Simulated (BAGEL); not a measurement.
# SiCl4 (silicon tetrachloride): B3LYP/6-31G(d) (density fitting with qzvpp-jkfit, spherical functions)

What is the energy change on altering one bond length of SiCl4 (silicon tetrachloride) at B3LYP/6-31G* (density fitting with qzvpp-jkfit, spherical functions)? 

Program for the calculation: BAGEL 1.2.2.

4 further runs of the same task are left out: 3 that didn't finish, 1 set aside as unsound or not needed.

**What is known from experiment.**

Silicon tetrachloride is a tetrahedral molecule, described here mainly in the gas phase by values compiled in reference works, which serve for orientation rather than as fine tests. The Si–Cl bond length is 202.0 pm [5].

Photoelectron spectroscopy of the valence shell gives an adiabatic ionisation energy of 11.79 ± 0.01 eV for the 1t₁ orbital [1]. The vertical value for the same orbital is 12.12 ± 0.02 eV [1], which is 0.33 eV higher, so the two should not be interchanged in a comparison. Further vertical energies include 13.03 ± 0.03 eV for 3t₂, 15.27 ± 0.01 eV for 2t₂ and 18.10 ± 0.02 eV for 2a₁ [1].

In the core region, the Si 2p binding energy of the gas is 110.3 eV, also from photoelectron spectroscopy [7]. Spin–orbit coupling, absent from a scalar-relativistic calculation, places 2p₃/₂ roughly 0.2 eV below the weighted mean of the Si 2p level and 2p₁/₂ roughly 0.4 eV above it.

The compiled vibrational frequencies, which probably come from Raman spectra of the liquid, are 150 cm⁻¹ for the doubly degenerate bend, 221 cm⁻¹ for the triply degenerate bend and 424 cm⁻¹ for the symmetric stretch [8]. For the triply degenerate stretch the same compilation gives 608 cm⁻¹ [8], an older value that is low beside the usual gas-phase one near 620 cm⁻¹.

The enthalpy of formation of the gas from the elements is tabulated as −657.0 kJ/mol [2] and as −662.75 kJ/mol [3], a difference of 5.75 kJ/mol. An older compiled value at 298.15 K, −150 ± 1 kcal/mol [4], is about 30 to 35 kJ/mol less negative than these, well outside its stated uncertainty, and is doubtful.

The tabulated mean Si–Cl bond energy is 381 kJ/mol [6], which is low beside the mean of roughly 400 kJ/mol that follows from the first two formation enthalpies above. It is also well below the energy needed to remove the first chlorine atom from SiCl₄ and is not to be compared with a calculated first dissociation energy.

Sources

[1] a printed reference work, on photoelectron ionization energies of small inorganic molecules
[2] a printed reference work, on standard thermodynamic data of inorganic and organic substances
[3] a printed reference work, on thermochemical and exergy tables of inorganic chemicals
[4] a printed reference work, on thermodynamic tables of gaseous halides and elements
[5] a printed reference work, on bond lengths and angles of period 3 molecules
[6] a printed reference work, on properties and production of silicon halides
[7] a printed reference work, on core-level binding energies from photoelectron spectroscopy
[8] a printed reference work, on molecular constants of gaseous chlorine compounds

This is context; the session makes no direct comparison.

## 1. Starting point

SiCl4 has 5 atoms, charge 0, and is taken as a singlet. SMILES: `Cl[Si](Cl)(Cl)Cl`. The shape is that of a GFN2-xTB optimisation.

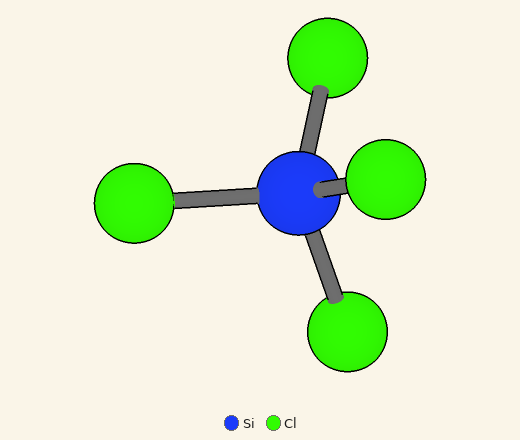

Viewed from a chosen angle; silicon blue, chlorine green.

## 2. A single-point energy at B3LYP/6-31G(d) (density fitting with qzvpp-jkfit, spherical functions)

File job.json:

```json
{ "bagel": [

{
  "title": "molecule",
  "basis": "6-31gs.json",
  "df_basis": "qzvpp-jkfit",
  "angstrom": true,
  "geometry": [
    { "atom": "Si", "xyz": [       0.001880,      -0.001400,      -0.000450 ] },
    { "atom": "Cl", "xyz": [       0.008380,      -0.016650,       2.013610 ] },
    { "atom": "Cl", "xyz": [       1.896760,       0.011570,      -0.682240 ] },
    { "atom": "Cl", "xyz": [      -0.956420,       1.646440,      -0.650650 ] },
    { "atom": "Cl", "xyz": [      -0.950600,      -1.639970,      -0.680260 ] }
  ]
},

{ "title": "ks", "xc_func": "b3lyp", "charge": 0 },

{ "title": "print", "file": "orbitals.molden", "orbitals": true }

]}
```

The basis set 6-31G* is read from a file made from the Basis Set Exchange's data (not shown).

Run with:

```sh
$ BAGEL_NUM_THREADS=1 BAGEL job.json > job.out
```

What it wrote:

```text
* using 1 threads per process

  ===============================================================
  ===============================================================

  *** Geometry ***

  { "atom" : "Si", "xyz" : [      0.003553,     -0.002646,     -0.000850 ] },
  { "atom" : "Cl", "xyz" : [      0.015836,     -0.031464,      3.805171 ] },
  { "atom" : "Cl", "xyz" : [      3.584357,      0.021864,     -1.289247 ] },
  { "atom" : "Cl", "xyz" : [     -1.807372,      3.111321,     -1.229550 ] },
  { "atom" : "Cl", "xyz" : [     -1.796374,     -3.099094,     -1.285505 ] },

  Number of auxiliary basis functions:      640

  Since a DF basis is specified, we compute 2- and 3-index integrals:
    o Being stored without compression. Storage requirement is 0.041 GB

  Number of basis functions:       90
  Number of electrons      :       82

    * METHOD: MOLECULE                             0.42

  *** Kohn-Sham DFT ***

    * Removing 10379 points whose weight is below 1.00e-10
    * Grid points: 64151

  === Nuclear Repulsion ===
   529.1678267259

       - DIIS with orbital gradients will be used.

  === KS iteration (b3lyp / 6-31gs.json) ===
      0      -2098.28048735          0.15775337           0.46
      1      -2107.82309427          0.11221800           0.43
      2      -2094.97960800          0.14974091           0.42
      3      -2129.33365521          0.03136971           0.43
      4      -2129.78141026          0.02643911           0.43
      5      -2130.31625682          0.01297732           0.43
      6      -2130.45026014          0.00183027           0.46
      7      -2130.45629315          0.00041775           0.43
      8      -2130.45650961          0.00012123           0.43
      9      -2130.45653542          0.00000985           0.43
     10      -2130.45653563          0.00000129           0.43
     11      -2130.45653563          0.00000051           0.43
     12      -2130.45653563          0.00000005           0.42
     13      -2130.45653563          0.00000002           0.43
     14      -2130.45653563          0.00000001           0.43
    * SCF iteration converged.

    * Permanent dipole moment:
           (   -0.005233,     0.004564,     0.001746) a.u.

    * METHOD: KS                                   6.76

    * METHOD: PRINT                                0.01

  ===============================================================
```

Wall time 7.5 s (1 thread of Arm Neoverse V2, shared host); peak memory 0.36 GiB.

## 3. The distorted shape

File calc.json:

```json
{ "bagel": [

{
  "title": "molecule",
  "basis": "6-31gs.json",
  "df_basis": "qzvpp-jkfit",
  "angstrom": true,
  "geometry": [
    { "atom": "Si", "xyz": [   -0.001370,    0.006225,   -1.007488 ] },
    { "atom": "Cl", "xyz": [    0.008380,   -0.016650,    2.013610 ] },
    { "atom": "Cl", "xyz": [    1.893510,    0.019195,   -1.689278 ] },
    { "atom": "Cl", "xyz": [   -0.959670,    1.654065,   -1.657688 ] },
    { "atom": "Cl", "xyz": [   -0.953850,   -1.632345,   -1.687298 ] }
  ]
},
{ "title": "ks", "xc_func": "b3lyp", "charge": 0 },
{ "title": "print", "file": "orbitals.molden", "orbitals": true }

]}
```

The basis set 6-31G* is read from a file made from the Basis Set Exchange's data (not shown).

Run with:

```sh
$ BAGEL_NUM_THREADS=1 BAGEL calc.json > calc.out
```

What it wrote:

```text
* using 1 threads per process

  ===============================================================
  ===============================================================

  *** Geometry ***

  { "atom" : "Si", "xyz" : [     -0.002589,      0.011764,     -1.903876 ] },
  { "atom" : "Cl", "xyz" : [      0.015836,     -0.031464,      3.805171 ] },
  { "atom" : "Cl", "xyz" : [      3.578215,      0.036273,     -3.192273 ] },
  { "atom" : "Cl", "xyz" : [     -1.813513,      3.125730,     -3.132576 ] },
  { "atom" : "Cl", "xyz" : [     -1.802515,     -3.084685,     -3.188531 ] },

  Number of auxiliary basis functions:      640

  Since a DF basis is specified, we compute 2- and 3-index integrals:
    o Being stored without compression. Storage requirement is 0.041 GB

  Number of basis functions:       90
  Number of electrons      :       82

    * METHOD: MOLECULE                             0.41

  *** Kohn-Sham DFT ***

    * Removing 9493 points whose weight is below 1.00e-10
    * Grid points: 65037

  === Nuclear Repulsion ===
   479.3172814964

       - DIIS with orbital gradients will be used.

  === KS iteration (b3lyp / 6-31gs.json) ===
      0      -2083.85500809          0.16305873           0.46
      1      -2023.71583264          0.10294405           0.44
      2      -1921.41300763          0.11938408           0.44
      3      -2122.08536233          0.04548991           0.42
      4      -2125.40348486          0.04046199           0.43
      5      -2129.45642235          0.01984294           0.43
      6      -2130.12359324          0.01100426           0.43
      7      -2130.30318842          0.00525039           0.43
      8      -2130.35540539          0.00215908           0.43
      9      -2130.36267407          0.00035347           0.43
     10      -2130.36274807          0.00020628           0.43
     11      -2130.36279768          0.00003559           0.43
     12      -2130.36279963          0.00001554           0.43
     13      -2130.36279996          0.00000449           0.43
     14      -2130.36279998          0.00000115           0.43
     15      -2130.36279998          0.00000046           0.43
     16      -2130.36279998          0.00000010           0.43
     17      -2130.36279998          0.00000006           0.44
     18      -2130.36279998          0.00000003           0.43
     19      -2130.36279998          0.00000002           0.42
     20      -2130.36279998          0.00000001           0.43
    * SCF iteration converged.

    * Permanent dipole moment:
           (    0.002410,    -0.009462,     1.666672) a.u.

    * METHOD: KS                                   9.31

    * METHOD: PRINT                                0.01

  ===============================================================
```

It took 9.9 s on 1 thread of Arm Neoverse V2, shared host; peak memory 0.36 GiB.

## 4. Summary of results

At B3LYP/6-31G* (density fitting with qzvpp-jkfit, spherical functions):

| quantity | value |
| --- | --- |
| first shape: total energy | -2130.45654 Eh |
| first shape: dipole moment | 0.02 D |
| first shape: HOMO energy | -9.31 eV |
| first shape: LUMO energy | -0.84 eV |
| first shape: HOMO–LUMO gap | 8.47 eV |
| distorted shape: total energy | -2130.36280 Eh |
| distorted shape: dipole moment | 4.24 D |
| distorted shape: HOMO energy | -7.81 eV |
| distorted shape: LUMO energy | -4.71 eV |
| distorted shape: HOMO–LUMO gap | 3.11 eV |
| energy change with the Si1–Cl2 bond stretched from 2.014 to 3.021 Å | 2.551 eV |

With the Si1–Cl2 bond stretched from 2.014 to 3.021 Å the energy rises by 2.55 eV (246 kJ/mol). The first shape isn't relaxed at this level, so the change isn't measured from a minimum. A restricted reference can't describe the breaking bond well at this length.
